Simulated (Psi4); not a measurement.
# SiF4 (SMILES F[Si](F)(F)F) at HF/6-311+G(d,p)

What is the vertical electron affinity of SiF4 at HF/6-311+G**? 

The calculation is run with Psi4 1.11.

2 further runs of the same task are left out: 2 set aside as unsound or not needed. Runs told in other sessions of the task aren't counted.

**What is known from experiment.**

The values below come from reference works and describe gaseous, tetrahedral SiF₄. The standard enthalpy of formation from the elements is −1615.0 ± 0.8 kJ/mol [1], and a second compilation gives −1614.95 ± 0.85 kJ/mol at 298.15 K [3], which is the same figure before rounding. An older value of −370 kcal/mol at 298.15 K [2] is less negative by some 16 kcal/mol, far outside those uncertainties, and is best set aside. For the Si–F bond length, 155.5 pm [7] stands beside an average of 1.561 ± 0.003 Å [8]. The usual value is close to 1.55 Å, which favours the shorter length and makes the longer one doubtful at the level of its stated uncertainty. The symmetric stretch ν₁ (A₁) is put at 800.8 cm⁻¹ [5] and 800 cm⁻¹ [6], and the antisymmetric stretch ν₃ (F₂) at 1029.6 [5], 1031 [4] and 1031.8 cm⁻¹ [6]. Of the bends, ν₂ (E) is given as 264.2 [5] and 268 cm⁻¹ [6], and ν₄ (F₂) as 388.7 [5], 389.4 [6] and 391 cm⁻¹ [4]. The widest disagreement among these frequencies is thus the 4 cm⁻¹ in ν₂, a mode that is forbidden in the infrared.

Photoelectron spectroscopy of the gas gives a Si 2p binding energy of 111.5 eV [9]. In soft X-ray absorption, Rydberg series converge to limits at 110.8 and 111.4 eV [11]; their separation of 0.6 eV matches the familiar spin–orbit splitting of Si 2p, so that they probably mark the 2p₃/₂ and 2p₁/₂ thresholds. Whether the photoelectron value is read as the 2p₃/₂ line or as the statistically weighted mean of the doublet, it lies about half an electronvolt or more above the corresponding energy from the series limits. It is the better guide to the absolute energy, because a series limit depends on the assignment and extrapolation of the series, whereas the splitting is less affected. The average dipole polarizability of the ground state is 5.45 × 10⁻²⁴ cm³ [10]. This is well above the purely electronic polarizability, roughly 3.3 × 10⁻²⁴ cm³, and the excess probably reflects the vibrational contribution of the strongly polar F₂ modes. A calculation with fixed nuclei omits that contribution and would fall far below the tabulated value.

Sources

[1] a printed reference work, on standard thermodynamic data of inorganic substances
[2] a printed reference work, on heats and free energies of formation of inorganic compounds
[3] a printed reference work, on standard thermochemical values of elements and compounds
[4] a printed reference work, on vibrational frequencies and rotational constants of small molecules
[5] a printed reference work, on vibrational frequencies of tetrahedral halogeno compounds
[6] a printed reference work, on vibrational frequencies of small polyatomic molecules
[7] a printed reference work, on bonding and geometry of period 3 fluorides
[8] a printed reference work, on bond lengths and angles of inorganic molecules
[9] a printed reference work, on core-level binding energies from photoelectron spectroscopy
[10] a printed reference work, on average electric dipole polarizabilities of molecules
[11] a printed reference work, on synchrotron absorption and photoionization spectroscopy of molecules

The runs below aren't set against these values.

## (1) The system as given

SiF4: 5 atoms, total charge 0, spin state singlet. SMILES: `F[Si](F)(F)F`. The coordinates come from a PBE0-D4/def2-TZVP relaxation.

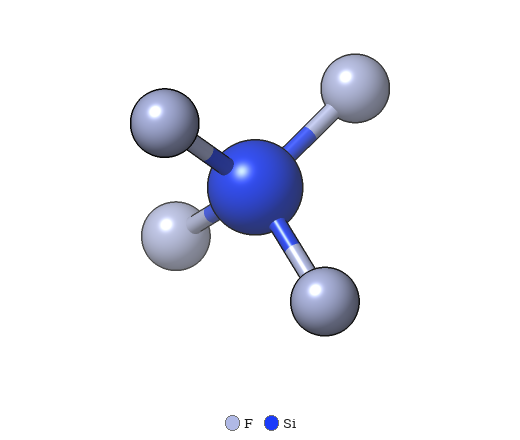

The structure, seen from a chosen angle (fluorine light blue, silicon blue).

## (2) Energy and gradient at HF/6-311+G(d,p)

f4si.py reads:

```python
import psi4

psi4.set_memory('2200 MB')
psi4.set_num_threads(1)
psi4.set_output_file('psi4.out', False)

mol = psi4.geometry("""
0 1
F      0.143200    -0.791930     1.338460
Si     0.000000     0.000000     0.000000
F     -1.047100     1.144420     0.181750
F     -0.477230    -0.967810    -1.129040
F      1.381130     0.615320    -0.391170
symmetry c1
""")

psi4.set_options({
    'basis': '6-311+G**',
    'puream': True,
    'e_convergence': 1e-09,
    'd_convergence': 1e-08,
    'scf_type': 'pk',
})

e_tot, wfn = psi4.gradient("hf", return_wfn=True)
print('gradient / Eh bohr^-1')
print(e_tot.np.round(6))
print(f'energy = {wfn.energy():.10f} Eh')
for k, v in sorted(psi4.core.scalar_variables().items()):
    print(f'{k:45s} {v:18.10f}')
```

The run is started by

```bash
$ python f4si.py
```

psi4.out:

```text
[...]
  Running in c1 symmetry.
[...]
  Nuclear repulsion =  271.610939525492370
[...]
  Multiplicity = 1
[...]
  Nalpha       = 25
  Nbeta        = 25
[...]
    Number of basis functions: 118
[...]
   @RHF iter   1:  -686.97185643004161   -9.34159e-01   4.98069e-03 ADIIS/DIIS
[...]
   @RHF iter   9:  -687.07567747569738   -8.29914e-12   5.14047e-09 DIIS
[...]
    Orbital Energies [Eh]
    ---------------------
    Doubly Occupied:
       1A    -68.964522     2A    -26.349483     3A    -26.349483
       4A    -26.349483     5A    -26.349463     6A     -6.298836
       7A     -4.408669     8A     -4.408669     9A     -4.408669
      10A     -1.686394    11A     -1.648387    12A     -1.648385
      13A     -1.648385    14A     -0.870128    15A     -0.792166
      16A     -0.792163    17A     -0.792163    18A     -0.738866
      19A     -0.738863    20A     -0.719935    21A     -0.719935
      22A     -0.719935    23A     -0.685315    24A     -0.685315
      25A     -0.685315
[...]
  @RHF Final Energy:  -687.07567747569738
   => Energetics <=
    Nuclear Repulsion Energy =            271.6109395254923697
    One-Electron Energy =               -1498.4553786739497809
    Two-Electron Energy =                 539.7687616727600926
    Total Energy =                       -687.0756774756973755
[...]
 Multipole Moments:
 ------------------------------------------------------------------------------------
     Multipole            Electronic (a.u.)      Nuclear  (a.u.)        Total (a.u.)
 ------------------------------------------------------------------------------------
 L = 1.  Multiply by 2.5417464519 to convert [e a0] to [Debye]
 Dipole X            :         -0.0000015            0.0000000           -0.0000015
 Dipole Y            :         -0.0000039            0.0000000           -0.0000039
 Dipole Z            :          0.0000009           -0.0000000            0.0000009
 Magnitude           :                                                    0.0000043
[...]
  -Total Gradient:
     Atom            X                  Y                   Z
    ------   -----------------  -----------------  -----------------
       1        0.000528018311    -0.002927758967     0.004951286362
       2       -0.000001315025    -0.000003504887     0.000000839302
       3       -0.003875930664     0.004234495246     0.000674903650
       4       -0.001763400262    -0.003579403003    -0.004177150968
       5        0.005112627642     0.002276171611    -0.001449878346
[...]
```

Standard output:

```text
gradient / Eh bohr^-1
[[ 5.280e-04 -2.928e-03  4.951e-03]
 [-1.000e-06 -4.000e-06  1.000e-06]
 [-3.876e-03  4.234e-03  6.750e-04]
 [-1.763e-03 -3.579e-03 -4.177e-03]
 [ 5.113e-03  2.276e-03 -1.450e-03]]
energy = -687.0756774757 Eh
CURRENT ENERGY                                   -687.0756774757
CURRENT REFERENCE ENERGY                         -687.0756774757
DD SOLVATION ENERGY                                 0.0000000000
HF KINETIC ENERGY                                 686.8431533496
HF POTENTIAL ENERGY                             -1373.9188308253
HF TOTAL ENERGY                                  -687.0756774757
HF VIRIAL RATIO                                     2.0003385404
NUCLEAR REPULSION ENERGY                          271.6109395255
ONE-ELECTRON ENERGY                             -1498.4553786739
PCM POLARIZATION ENERGY                             0.0000000000
PE ENERGY                                           0.0000000000
SCF ITERATION ENERGY                             -687.0756774757
SCF ITERATIONS                                      9.0000000000
SCF TOTAL ENERGY                                 -687.0756774757
TWO-ELECTRON ENERGY                               539.7687616728
```

Run time: 8.4 s. Hardware: 1 thread of Intel Xeon Platinum 8488C (Sapphire Rapids), shared host; peak memory 0.56 GiB.

## (3) The doublet anion

input.inp reads:

```
memory 2200 MB

molecule {
  -1 2
  F      0.143200    -0.791930     1.338460
  Si     0.000000     0.000000     0.000000
  F     -1.047100     1.144420     0.181750
  F     -0.477230    -0.967810    -1.129040
  F      1.381130     0.615320    -0.391170
  units angstrom
  symmetry c1
  no_reorient
  no_com
}

set basis 6-311+G**
set reference uhf
set puream true
set e_convergence 1e-09
set d_convergence 1e-08
set scf_type pk
set maxiter 100

E, wfn = gradient('scf', return_wfn=True)
oeprop(wfn, 'MULLIKEN_CHARGES', 'LOWDIN_CHARGES', 'WIBERG_LOWDIN_INDICES', title='SCF')
```

The run is started by

```bash
$ psi4 -i input.inp -o input.out -n 1
```

input.out:

```text
[...]
  Running in c1 symmetry.
[...]
  Nuclear repulsion =  271.610939525492370
[...]
  Multiplicity = 2
[...]
  Nalpha       = 26
  Nbeta        = 25
[...]
    Number of basis functions: 118
[...]
   @UHF iter   1:  -686.86926414234881   -8.31567e-01   5.29591e-03 ADIIS/DIIS
[...]
   @UHF iter  12:  -687.02148797873110   -1.70530e-12   4.48271e-09 DIIS
[...]
   @S^2 Observed:                7.505616667E-01
[...]
  @UHF Final Energy:  -687.02148797873110
   => Energetics <=
    Nuclear Repulsion Energy =            271.6109395254923697
    One-Electron Energy =               -1507.1265181198564278
    Two-Electron Energy =                 548.4940906156330129
    Total Energy =                       -687.0214879787311020
  UHF NO Occupations:
  HONO-2 :   24  A 1.9999267
  HONO-1 :   25  A 1.9999267
  HONO-0 :   26  A 1.0000000
  LUNO+0 :   27  A 0.0000733
  LUNO+1 :   28  A 0.0000733
[...]
 Multipole Moments:
 ------------------------------------------------------------------------------------
     Multipole            Electronic (a.u.)      Nuclear  (a.u.)        Total (a.u.)
 ------------------------------------------------------------------------------------
 L = 1.  Multiply by 2.5417464519 to convert [e a0] to [Debye]
 Dipole X            :         -0.0000080            0.0000000           -0.0000080
 Dipole Y            :         -0.0000227           -0.0000000           -0.0000227
 Dipole Z            :          0.0000055           -0.0000000            0.0000055
 Magnitude           :                                                    0.0000246
[...]
  -Total Gradient:
     Atom            X                  Y                   Z
    ------   -----------------  -----------------  -----------------
       1       -0.000365944074     0.002017573196    -0.003407244776
       2       -0.000001442975    -0.000003872188     0.000000928589
       3        0.002663217064    -0.002912007751    -0.000460475527
       4        0.001216557324     0.002464407189     0.002873582967
       5       -0.003512387338    -0.001566100447     0.000993208748
[...]
  Mulliken Charges: (a.u.)
   Center  Symbol    Alpha    Beta     Spin     Total
       1     F     4.41289  4.73269 -0.31980 -0.14558
       2    SI     8.34844  6.06923  2.27921 -0.41768
       3     F     4.41289  4.73269 -0.31980 -0.14558
       4     F     4.41289  4.73269 -0.31980 -0.14558
       5     F     4.41289  4.73269 -0.31980 -0.14558
   Total alpha = 26.00000, Total beta = 25.00000, Total charge = -1.00000
  Lowdin Charges: (a.u.)
   Center  Symbol    Alpha    Beta     Spin     Total
       1     F     4.70634  4.67313  0.03321 -0.37947
[...]
```

Run time: 9.6 s. Hardware: 1 thread of Intel Xeon Platinum 8488C (Sapphire Rapids), shared host; peak memory 0.56 GiB.

## (4) What came out

Level: HF/6-311+G**.

| quantity | value |
| --- | --- |
| singlet SiF4: total energy | -687.07568 Eh |
| singlet SiF4: dipole moment | 0.00 D |
| singlet SiF4: HOMO energy | -18.65 eV |
| singlet SiF4: LUMO energy | 1.50 eV |
| singlet SiF4: HOMO–LUMO gap | 20.15 eV |
| singlet SiF4: largest force on an atom | 0.297 eV/Å |
| doublet anion: total energy | -687.02149 Eh |
| doublet anion: HOMO energy (highest over α and β) | 1.45 eV |
| doublet anion: LUMO energy (lowest over α and β) | 4.81 eV |
| doublet anion: ⟨S²⟩ | 0.751 |
| doublet anion: largest force on an atom | 0.204 eV/Å |
| vertical electron affinity (to the doublet anion) | -1.475 eV |

In words: The anion lies 1.47 eV (142 kJ/mol) above the neutral: the electron isn't bound at this level, and such a value depends on the basis. Hartree–Fock misses the correlation that binds many anions. The largest force (singlet SiF4) is 0.30 eV/Å: the shape isn't a stationary point for this species at this level. The HOMO (doublet anion) lies at positive energy, 1.45 eV: the electron is unbound at this level or held by a compact basis; values depend on the basis.
